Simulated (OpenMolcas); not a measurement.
# A workflow on PO (Phosphorus monoxide)

Aim: a series of 9 runs (ROHF/cc-pVTZ, CASSCF(11,8)/cc-pVTZ, CASPT2(11,8)/cc-pVTZ, CASPT2[IPEA 0](11,8)/cc-pVTZ, SC-NEVPT2(11,8)/cc-pVTZ, PC-NEVPT2(11,8)/cc-pVTZ, MC-PDFT[tPBE](11,8)/cc-pVTZ, MC-PDFT[ftPBE](11,8)/cc-pVTZ, and more) of PO (Phosphorus monoxide). 

The results are computed with OpenMolcas 26.06.

**What is known from experiment.**

Q: How long is the bond?
A: Ultraviolet spectroscopy gives an equilibrium length $r_e = 1.4759$ Å [6]. An older compiled distance is $147.4$ pm [5]. Another old value, $1.449$ Å [4], is too short: it disagrees with the rotational constant below, whereas $1.4759$ Å fits it.

Q: What is the rotational constant?
A: For $^{31}\mathrm{P}^{16}\mathrm{O}$ in its $X\,^2\Pi$ ground state, the compiled $B_e$ is $0.7337$ cm$^{-1}$ [1].

Q: How far is the ground state split?
A: The two components of $X\,^2\Pi$ lie $223.8$ cm$^{-1}$ apart, an old value read from the heads of electronic bands [8].

Q: How strongly does PO bind an electron?
A: Compiled electron affinities of the neutral radical are $1.092$ eV [3] and $1.11$ eV [2], the latter being the older value. Spin-orbit coupling lowers neutral PO by half the doublet splitting, so a calculation without it overestimates the affinity by roughly $0.01$ eV on this account.

Q: How strong is the bond?
A: The compiled bond energy is $141$ kcal/mol [7]. Zero-point vibration takes up roughly $2$ kcal/mol of the well depth, so a static calculation should give a larger figure than a dissociation energy counted from the lowest vibrational level.

Sources

[1] a printed reference work, on spectroscopic constants of diatomic molecules
[2] a printed reference work, on molecular dipole moments, polarizabilities and electron affinities
[3] a printed reference work, on electron affinities of atoms and small molecules
[4] a printed reference work, on dissociation energies and lengths of chemical bonds
[5] a printed reference work, on bond energies and lengths of gaseous monoxides
[6] a printed reference work, on gas-phase molecular structures of inorganic molecules
[7] a printed reference work, on lone pairs, electronegativity and diatomic bond energies
[8] a printed reference work, on spectroscopic constants of diatomic molecules

This is context; the session makes no direct comparison.

## 1. The system as given

PO: 2 atoms, total charge 0, spin state doublet. As SMILES, `O=[P]`. The coordinates come from a PBE0-D4/def2-TZVP relaxation.

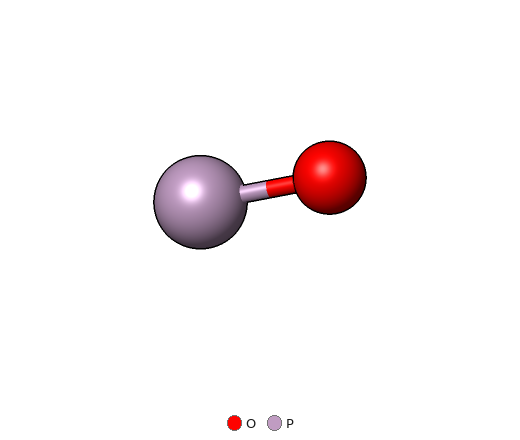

The structure, seen from a chosen angle (oxygen red, phosphorus pink).

## 2. The energy at ROHF/cc-pVTZ (run 1)

Contents of step1.inp:

```
* OP Hartree-Fock
&GATEWAY
BasLib=$CurrDir
Coord
2
angstrom
O        0.000000       0.000000      -0.009450
P        0.000000       0.000000       1.464540
Basis=cc-pVTZ
Group=NoSym
&SEWARD
&SCF
UHF
Spin=2
PrOrbitals=1 2
&RASSCF
FileOrb=$Project.UnaOrb
Spin=2
Nactel=1 0 0
Inactive=11
Ras2=1
OutOrbitals=Canonical
OrbListing=Few
```

The basis set cc-pVTZ is read from a file made from the Basis Set Exchange's data (not shown).

Launch:

```
$ export MOLCAS_MEM=1860
$ pymolcas step1.inp > step1.log
```

What it wrote:

```text
--- Start Module: gateway ---
[...]
--- Stop Module: gateway /rc=_RC_ALL_IS_WELL_ ---
[...]
      Basis functions           64
[...]
--- Start Module: scf ---
[...]
       Convergence after  18 Iterations
[...]
::    Total SCF energy                               -415.6195075383
[...]
      Total spin, S                                     0.5104450148
[...]
--- Stop Module: scf /rc=_RC_ALL_IS_WELL_ ---
[...]
--- Start Module: rasscf ---
[...]
      Number of active orbitals                  1
[...]
      Spin quantum number                      0.5
[...]
      Active orbitals                            1
[...]
      Number of CSFs                             1
[...]
      Number of root(s) required                 1
[...]
      Convergence after 10 iterations
[...]
      printout of CI-coefficients larger than  0.05 for root  1
      energy=    -415.613179
      conf/sym  1     Coeff  Weight
             1  u   1.00000 1.00000
      Natural orbitals and occupation numbers for root  1
      sym 1:   1.000000
      ************************************************************************************************************************
      *                                                    Final results                                                     *
[...]
::    RASSCF root number  1 Total energy:   -415.61317946
[...]
      Total electronic charge=   23.000000
      Total            charge=   -0.000000
[...]
      Dipole Moment (debye):
      Origin of the operator (angstrom)=    0.0000    0.0000    0.9626
                   X= -3.8592E-08               Y= -9.9653E-09               Z=  2.6052E+00           Total=  2.6052E+00
      Quadrupole Moment (debye*angstrom):
[...]
--- Stop Module: rasscf /rc=_RC_ALL_IS_WELL_ ---
[...]
```

It took 3.3 s on 1 thread of Intel Xeon 6975P-C (Granite Rapids), shared host; peak memory 0.4 GiB.

## 3. The energy at CASSCF(11,8)/cc-pVTZ (run 2)

Contents of step2.input:

```
&GATEWAY
BASLIB
$CurrDir
COORD
2
angstrom
O        0.000000       0.000000      -0.009450
P        0.000000       0.000000       1.464540
BASIS
cc-pVTZ
GROUP
NoSym
&SEWARD
&RASSCF
FILEORB
$CurrDir/step1.RasOrb
SPIN
2
NACTEL
11 0 0
INACTIVE
6
RAS2
8
ORBLISTING
Few
ORBAPPEAR
Compact
```

The basis set cc-pVTZ is read from a file made from the Basis Set Exchange's data (not shown).

Launch:

```
$ export MOLCAS_MEM=1860
$ pymolcas step2.input > step2.log
```

What it wrote:

```text
--- Start Module: gateway ---
[...]
--- Stop Module: gateway /rc=_RC_ALL_IS_WELL_ ---
--- Start Module: seward ---
[...]
      Basis functions           64
--- Stop Module: seward /rc=_RC_ALL_IS_WELL_ ---
--- Start Module: rasscf ---
[...]
      Number of active orbitals                  8
[...]
      Spin quantum number                      0.5
[...]
      Active orbitals                            8
[...]
      Number of CSFs                          1008
[...]
      Number of root(s) required                 1
[...]
      Convergence after 12 iterations
[...]
      printout of CI-coefficients larger than  0.05 for root  1
      energy=    -415.700747
      conf/sym  11111111     Coeff  Weight
             1  22222u00  -0.97076 0.94237
             8  22220u20  -0.14078 0.01982
            41  222uduud  -0.06477 0.00419
            44  222uuudd   0.06345 0.00403
            58  22u2d2u0  -0.07538 0.00568
            60  22u2u2d0  -0.07946 0.00631
[...]
      Natural orbitals and occupation numbers for root  1
      sym 1:   1.998446   1.995564   1.981374   1.973991   1.932404   1.018043   0.071750   0.028428
      ************************************************************************************************************************
      *                                                    Final results                                                     *
[...]
::    RASSCF root number  1 Total energy:   -415.70074671
[...]
      Total electronic charge=   23.000000
      Total            charge=   -0.000000
[...]
      Dipole Moment (debye):
      Origin of the operator (angstrom)=    0.0000    0.0000    0.9626
                   X=  8.5638E-11               Y=  3.0438E-11               Z=  1.7534E+00           Total=  1.7534E+00
      Quadrupole Moment (debye*angstrom):
[...]
--- Stop Module: rasscf /rc=_RC_ALL_IS_WELL_ ---
[...]
```

It took 3 s on 1 thread of Intel Xeon 6975P-C (Granite Rapids), shared host; peak memory 0.4 GiB.

## 4. A single-point energy at CASPT2(11,8)/cc-pVTZ (run 3)

Contents of step3.inp:

```
* OP CASPT2
&gateway
baslib=$CurrDir
coord
2
angstrom
O        0.000000       0.000000      -0.009450
P        0.000000       0.000000       1.464540
basis=cc-pVTZ
group=NoSym
&seward
&rasscf
fileorb=$CurrDir/step2.RasOrb
spin=2
nactel=11 0 0
inactive=6
ras2=8
orblisting=Few
orbappear=Compact
&caspt2
ipea=0.25
imaginary=0.1
frozen=6
```

The basis set cc-pVTZ is read from a file made from the Basis Set Exchange's data (not shown).

Launch:

```
$ export MOLCAS_MEM=1860
$ pymolcas step3.inp > step3.log
```

What it wrote:

```text
--- Start Module: gateway ---
[...]
--- Stop Module: gateway /rc=_RC_ALL_IS_WELL_ ---
[...]
      Basis functions           64
[...]
--- Start Module: rasscf ---
[...]
      Number of active orbitals                  8
[...]
      Spin quantum number                      0.5
[...]
      Active orbitals                            8
[...]
      Number of CSFs                          1008
[...]
      Number of root(s) required                 1
[...]
      Convergence after  7 iterations
[...]
      printout of CI-coefficients larger than  0.05 for root  1
      energy=    -415.700747
      conf/sym  11111111     Coeff  Weight
             1  22222u00   0.97076 0.94238
             8  22220u20   0.14076 0.01981
            41  222uduud   0.06477 0.00419
            44  222uuudd  -0.06344 0.00403
            58  22u2d2u0   0.07537 0.00568
            60  22u2u2d0   0.07945 0.00631
[...]
      Natural orbitals and occupation numbers for root  1
      sym 1:   1.998446   1.995567   1.981376   1.973991   1.932417   1.018041   0.071736   0.028427
      ************************************************************************************************************************
      *                                                    Final results                                                     *
[...]
::    RASSCF root number  1 Total energy:   -415.70074671
[...]
      Total electronic charge=   23.000000
      Total            charge=   -0.000000
[...]
      Dipole Moment (debye):
      Origin of the operator (angstrom)=    0.0000    0.0000    0.9626
                   X=  3.6003E-11               Y=  1.2231E-11               Z=  1.7534E+00           Total=  1.7534E+00
      Quadrupole Moment (debye*angstrom):
[...]
--- Stop Module: rasscf /rc=_RC_ALL_IS_WELL_ ---
[...]
--- Start Module: caspt2 ---
[...]
 ###    WARNING: User changed nr of frozen orbitals.                         ###
 ###############################################################################
[...]
      E2 (Variational):          -0.2686051389
      Total energy:            -415.9693518457
[...]
      Reference weight:           0.92640
[...]
::    CASPT2 Root  1     Total energy:   -415.96935185
[...]
--- Stop Module: caspt2 /rc=_RC_ALL_IS_WELL_ ---
[...]
```

Run time: 2.9 s. Hardware: 1 thread of Intel Xeon 6975P-C (Granite Rapids), shared host; peak memory 0.4 GiB.

Runs 4 to 8 aren't shown in full; the table further down has their settings and results.

## 5. A single-point energy at MRCI(11,8)/cc-pVTZ (run 9)

Contents of step9.input:

```
>>> EXPORT MOLCAS_PRINT=2
&GATEWAY
BASLIB
$CurrDir
COORD
2
angstrom
O        0.000000       0.000000      -0.009450
P        0.000000       0.000000       1.464540
BASIS
cc-pVTZ
GROUP
NoSym
&SEWARD
&RASSCF
FILEORB
$CurrDir/step2.RasOrb
SPIN
2
NACTEL
11 0 0
INACTIVE
6
RAS2
8
ORBLISTING
Few
ORBAPPEAR
Compact
&MOTRA
LUMORB
FROZEN
6
&GUGA
ELECTRONS
11
SPIN
2
INACTIVE
0
ACTIVE
8
CIALL
1
&MRCI
SDCI
```

The basis set cc-pVTZ is read from a file made from the Basis Set Exchange's data (not shown).

Launch:

```
$ export MOLCAS_MEM=1860
$ pymolcas step9.input > step9.log
```

What it wrote:

```text
--- Start Module: gateway ---

                                              &GATEWAY

                       available to each process: 1.9 GB of memory, 1 thread

 Basis Set     1 Label: O.CC-PVTZ
 Basis set is read from library:.
 basistype.tbl is not found

 Basis Set     2 Label: P.CC-PVTZ
 Basis set is read from library:.
 basistype.tbl is not found

++    Symmetry information:
      ---------------------

                    Character Table for C1

                             E
                    a        1  x, y, xy, Rz, z, xz, Ry, yz, Rx, I
--

++    Basis set information:
      ----------------------

      Basis set label: O.CC-PVTZ.........

      Electronic valence basis set:
      ------------------
      Associated Effective Charge   8.000000 au
      Associated Actual Charge      8.000000 au
      Nuclear Model: Point charge

      Shell  nPrim  nBasis  Cartesian Spherical Contaminant
         s      10       4        X
         p       5       3        X
         d       2       2                 X
         f       1       1                 X

[... 156 lines left out ...]
      Convergence after  7 iterations
[... 11 lines left out ...]
      energy=    -415.700747
[... 13 lines left out ...]
      *                                                    Final results                                                     *
[... 16 lines left out ...]
      Final state energy(ies):
[... 61 lines left out ...]
      Dipole Moment (debye):
[... 43 lines left out ...]
      *** WARNING: Default frozen orbitals is overwritten by user input.
[... 1078 lines left out ...]
 This error may be due to a bug.
[... 1 line left out ...]
  If there is no input errors, please report
[... 2 lines left out ...]
--- Stop Module: guga /rc=-6 ---

.########################.
.# Non-zero return code #.
.########################.

    Timing: Wall=2.40 User=1.79 System=0.57
```

Run time: 2.6 s. Hardware: 1 thread of Intel Xeon 6975P-C (Granite Rapids), shared host; peak memory 0.4 GiB.

The run ended with an error.

## 6. Overview of the runs

| run | level | active rule | inactive | energy (Eh) | dipole moment (D) of the reference | wall time |
| --- | --- | --- | --- | --- | --- | --- |
| 1 | ROHF/cc-pVTZ | – | – | -415.613179 | 2.61 | 3.3 s |
| 2 | CASSCF(11,8)/cc-pVTZ | full valence | 6 | -415.700747 | 1.75 | 3 s |
| 3 | CASPT2(11,8)/cc-pVTZ | full valence | 6 | -415.969352 | 1.75 | 2.9 s |
| 4 | CASPT2[IPEA 0](11,8)/cc-pVTZ | full valence | 6 | -415.975003 | 1.75 | 2.7 s |
| 5 | SC-NEVPT2(11,8)/cc-pVTZ | full valence | 6 | -415.945823 | 1.75 | 2.9 s |
| 6 | PC-NEVPT2(11,8)/cc-pVTZ | full valence | 6 | -415.952609 | 1.75 | 3.3 s |
| 7 | MC-PDFT[tPBE](11,8)/cc-pVTZ | full valence | 6 | -416.313699 | 1.75 | 2.5 s |
| 8 | MC-PDFT[ftPBE](11,8)/cc-pVTZ | full valence | 6 | -416.406830 | 1.75 | 2.6 s |
| 9 | MRCI(11,8)/cc-pVTZ | full valence | 6 | crashed | – | 2.6 s |

## 7. Outcome

```
                                                           quantity          value
                  run 8, MC-PDFT[ftPBE](11,8)/cc-pVTZ: total energy  -416.40683 Eh
run 8, MC-PDFT[ftPBE](11,8)/cc-pVTZ: dipole moment (CASSCF density)         1.75 D
```

What this shows: Below the ROHF energy at the same shape and in the same basis (cc-pVTZ): CASSCF(11,8) -87.6 mEh; CASPT2(11,8) -356.2 mEh; CASPT2[IPEA 0](11,8) -361.8 mEh; SC-NEVPT2(11,8) -332.6 mEh; PC-NEVPT2(11,8) -339.4 mEh. Active-space methods hold only the correlation inside their space unless a perturbation or CI step follows. All runs together took 26 s, the longest 3.3 s. 1 of the 9 runs did not end normally.
